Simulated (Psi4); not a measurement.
**C3H6 (cyclopropane) at CAM-B3LYP/def2-SVPD**

What is the energy change on altering one bond length of C3H6 (cyclopropane) at CAM-B3LYP/def2-SVPD? 

The calculation is run with Psi4 1.11.

1 further run of the same task is left out (set aside as unsound or not needed).

**What is known from experiment.**

Q: What is known of its heat of combustion and formation?
A: Reference works give a combustion enthalpy of −2091.3 kJ/mol, with carbon dioxide gas and liquid water as products [4][5]; one of them refers it to 298.15 K [5]. A third compilation gives −499.89 kcal/mol from combustion calorimetry [6], which is the same to within about 0.3 kJ/mol after conversion. A calculation with gaseous water must allow for condensation, which makes the measured reaction more exothermic by roughly 44 kJ per mole of water. The compiled standard enthalpy of formation of the gas is 53.3 kJ/mol, and its standard entropy is 237.6 J/(K mol) [1].

Q: How long is the C–H bond?
A: A compiled value is 1.089 Å [2]. Anharmonic vibration makes an averaged C–H distance longer than the equilibrium one, typically by 0.01 to 0.02 Å, so a static optimisation should give a slightly shorter bond.

Q: How readily does it lose an electron or take up a proton?
A: The compiled first ionization energy is 9.86 eV [3]. It is adiabatic, so it is to be compared with the difference between the relaxed molecule and the relaxed cation, not with a vertical transition. The gas-phase proton affinity is compiled as 179.8 kcal/mol, on an older scale and for the cyclic protonated product, not a ring-opened cation [11].

Q: What does NMR show?
A: Compiled data put the ring protons at 0.2 ppm [9], well upfield of ordinary alkane CH₂ groups. The one-bond C–H coupling is 161.0 Hz [7]. Between protons, the geminal coupling is −4.3 Hz, and the vicinal couplings are 8.97 Hz (cis) and 5.58 Hz (trans) [8]; these were probably measured in the liquid or in solution, not in the gas.

Q: How polarisable is the molecule?
A: A reference work gives a mean static polarisability of 6.3 × 10⁻⁴⁰ C² m² J⁻¹, derived from the dielectric constant [10]. It includes the vibrational (atomic) polarisation, so a purely electronic calculation leaves out part of it.

Sources

[1] a printed reference work, on standard thermodynamic data of inorganic and organic substances
[2] a printed reference work, on semiempirical molecular orbital calculations of molecular geometries
[3] a printed reference work, on ionization energies and electron affinities of organic molecules
[4] a printed reference work, on combustion and vaporisation enthalpies of simple compounds
[5] a printed reference work, on standard thermochemical data of inorganic and organic substances
[6] a printed reference work, on heats of combustion of organic compounds
[7] a printed reference work, on carbon-13 NMR shifts and coupling constants
[8] a printed reference work, on proton NMR spin systems and coupling constants
[9] a printed reference work, on proton NMR shifts, units and azeotrope tables
[10] a printed reference work, on molecular polarisabilities and hyperpolarisabilities of small molecules
[11] a printed reference work, on ion-molecule reactions and isomeric ion reactivity

This is context; the session makes no direct comparison.

**1. The molecule**

The species is C3H6 (9 atoms), meant as a singlet with charge 0. SMILES: `C1CC1`. The coordinates come from a PBE0-D4/def2-TZVP relaxation.

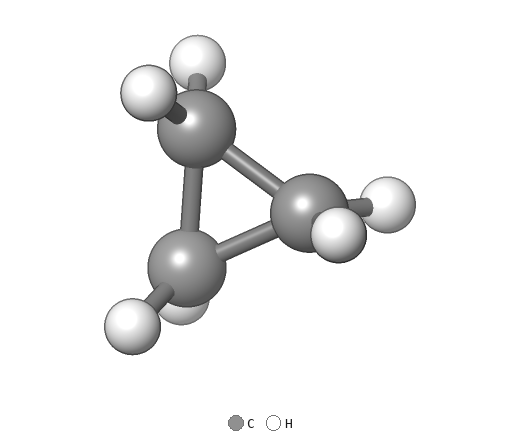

Viewed from a chosen angle; carbon grey, hydrogen white.

**2. A single-point energy at CAM-B3LYP/def2-SVPD**

Contents of input.dat:

```
memory 1600 mb

molecule system {
  C
  C 1 R2
  C 2 R3 1 A3
  H 1 R4 2 A4 3 D4
  H 1 R5 4 A5 3 D5
  H 2 R6 1 A6 4 D6
  H 2 R7 6 A7 1 D7
  H 3 R8 2 A8 7 D8
  H 3 R9 8 A9 2 D9

  R2 = 1.497075
  R3 = 1.497084
  A3 = 60.00099
  R4 = 1.0828
  A4 = 118.02411
  D4 = 107.88798
  R5 = 1.082802
  A5 = 114.29079
  D5 = 145.4977
  R6 = 1.082907
  A6 = 118.01788
  D6 = -0.00628
  R7 = 1.082771
  A7 = 114.2887
  D7 = 145.50236
  R8 = 1.082841
  A8 = 118.01613
  D8 = -0.00715
  R9 = 1.082804
  A9 = 114.28477
  D9 = -145.50006
  symmetry c1
}

set {
  basis def2-SVPD
  puream true
  e_convergence 1e-09
  d_convergence 1e-08
  scf_type pk
  dft_radial_points 99
  dft_spherical_points 590
}

energy("cam-b3lyp")
```

The run is started by

```console
$ psi4 input.dat output.dat -n 1
```

output.dat, cut to the lines that bear on the results:

```text
[...]
  Running in c1 symmetry.
[...]
  Nuclear repulsion =   76.073899816192110
[...]
  Multiplicity = 1
[...]
  Nalpha       = 12
  Nbeta        = 12
[...]
    Number of basis functions: 108
[...]
   @RKS iter   1:  -117.53928766212195   -1.12669e-01   5.64391e-03 DIIS/ADIIS
[...]
   @RKS iter   9:  -117.74053591743146   -6.46594e-12   6.57522e-09 DIIS
[...]
    Orbital Energies [Eh]
    ---------------------
    Doubly Occupied:
       1A    -10.258071     2A    -10.257776     3A    -10.257773
       4A     -0.932222     5A     -0.668064     6A     -0.668056
       7A     -0.568339     8A     -0.537146     9A     -0.427405
      10A     -0.427394    11A     -0.362380    12A     -0.362367
[...]
  @RKS Final Energy:  -117.74053591743146
   => Energetics <=
    Nuclear Repulsion Energy =             76.0738998161921103
    One-Electron Energy =                -307.2061807665711513
    Two-Electron Energy =                 126.5993377473898818
    DFT Exchange-Correlation Energy =     -13.2075927144423115
    Empirical Dispersion Energy =           0.0000000000000000
    VV10 Nonlocal Energy =                  0.0000000000000000
    Total Energy =                       -117.7405359174314583
[...]
 Multipole Moments:
 ------------------------------------------------------------------------------------
     Multipole            Electronic (a.u.)      Nuclear  (a.u.)        Total (a.u.)
 ------------------------------------------------------------------------------------
 L = 1.  Multiply by 2.5417464519 to convert [e a0] to [Debye]
 Dipole X            :          0.0000766           -0.0000667            0.0000099
 Dipole Y            :          0.0001231           -0.0001265           -0.0000034
 Dipole Z            :         -0.0000700            0.0000735            0.0000035
 Magnitude           :                                                    0.0000111
[...]
```

Wall time 39 s (1 thread of Intel Xeon Platinum 8259CL at 2.50GHz (Skylake/Cascade Lake), shared host); peak memory 0.73 GiB.

**3. The distorted shape: energy and forces at CAM-B3LYP/def2-SVPD**

Contents of c3h6.in:

```
memory 1.6 GB

molecule m {
  C
  C 1 R2
  C 2 R3 1 A3
  H 1 R4 2 A4 3 D4
  H 1 R5 4 A5 3 D5
  H 2 R6 1 A6 4 D6
  H 2 R7 6 A7 1 D7
  H 3 R8 2 A8 7 D8
  H 3 R9 8 A9 2 D9

  R2 = 1.497075
  R3 = 1.497084
  A3 = 60.00099
  R4 = 1.0828
  A4 = 118.02411
  D4 = 107.88798
  R5 = 1.4076
  A5 = 114.29079
  D5 = 145.49769
  R6 = 1.082907
  A6 = 118.01788
  D6 = -0.00628
  R7 = 1.082771
  A7 = 114.2887
  D7 = 145.50236
  R8 = 1.082841
  A8 = 118.01613
  D8 = -0.00715
  R9 = 1.082804
  A9 = 114.28477
  D9 = -145.50006
  symmetry c1
  no_reorient
  no_com
}

set puream true
set e_convergence 1e-09
set d_convergence 1e-08
set scf_type pk
set dft_radial_points 99
set dft_spherical_points 590

result, w = gradient("cam-b3lyp/def2-SVPD", return_wfn=True)
oeprop(w, "WIBERG_LOWDIN_INDICES", "LOWDIN_CHARGES", "MAYER_INDICES", title="CAM-B3LYP")
```

The run is started by

```console
$ psi4 -n 1 c3h6.in c3h6.out
```

c3h6.out, cut to the lines that bear on the results:

```text
[...]
  Running in c1 symmetry.
[...]
  Nuclear repulsion =   74.994993917517050
[...]
  Multiplicity = 1
[...]
  Nalpha       = 12
  Nbeta        = 12
[...]
    Number of basis functions: 108
[...]
   @RKS iter   1:  -117.48802313134136   -1.86689e-01   5.73876e-03 ADIIS/DIIS
[...]
   @RKS iter   9:  -117.70328063172056   -5.47260e-11   9.50738e-09 DIIS
[...]
  @RKS Final Energy:  -117.70328063172056
   => Energetics <=
    Nuclear Repulsion Energy =             74.9949939175170499
    One-Electron Energy =                -305.0454629962873696
    Two-Electron Energy =                 125.4837103435211105
    DFT Exchange-Correlation Energy =     -13.1365218964713364
    Empirical Dispersion Energy =           0.0000000000000000
    VV10 Nonlocal Energy =                  0.0000000000000000
    Total Energy =                       -117.7032806317205598
[...]
 Multipole Moments:
 ------------------------------------------------------------------------------------
     Multipole            Electronic (a.u.)      Nuclear  (a.u.)        Total (a.u.)
 ------------------------------------------------------------------------------------
 L = 1.  Multiply by 2.5417464519 to convert [e a0] to [Debye]
 Dipole X            :         -0.2852580            0.2189261           -0.0663319
 Dipole Y            :         -0.1156883            0.0706016           -0.0450867
 Dipole Z            :          0.2005065           -0.1224149            0.0780915
 Magnitude           :                                                    0.1119420
[...]
  -Total Gradient:
     Atom            X                  Y                   Z
    ------   -----------------  -----------------  -----------------
       1       -0.074565427228    -0.020417198351     0.035385257894
       2       -0.003152549904    -0.001146389282     0.003516296979
       3       -0.003311864328    -0.002487253755     0.002753414231
       4        0.000432003630    -0.003372712709     0.005825499445
       5        0.079200042645     0.024788293214    -0.042921527064
       6        0.004398681648    -0.002229931184    -0.002113641586
       7       -0.003754539868    -0.000983334396    -0.002782253465
       8       -0.003713492591     0.002881080335    -0.000537533557
       9        0.004466925826     0.002967641342     0.000874141116
[...]
```

Wall time 56 s (1 thread of Intel Xeon Platinum 8259CL at 2.50GHz (Skylake/Cascade Lake), shared host); peak memory 0.73 GiB.

**4. Results**

Level: CAM-B3LYP/def2-SVPD.

| quantity | value |
| --- | --- |
| first shape: total energy | -117.74054 Eh |
| first shape: dipole moment | 0.00 D |
| first shape: HOMO energy | -9.86 eV |
| first shape: LUMO energy | 1.69 eV |
| first shape: HOMO–LUMO gap | 11.55 eV |
| distorted shape: total energy | -117.70328 Eh |
| distorted shape: dipole moment | 0.28 D |
| distorted shape: HOMO energy | -9.79 eV |
| distorted shape: LUMO energy | 1.44 eV |
| distorted shape: HOMO–LUMO gap | 11.22 eV |
| distorted shape: largest force on an atom | 4.804 eV/Å |
| energy change with the C1–H5 bond stretched from 1.083 to 1.408 Å | 1.014 eV |

In words: With the C1–H5 bond stretched from 1.083 to 1.408 Å the energy rises by 1.01 eV (98 kJ/mol). The first shape isn't relaxed at this level, so the change isn't measured from a minimum.
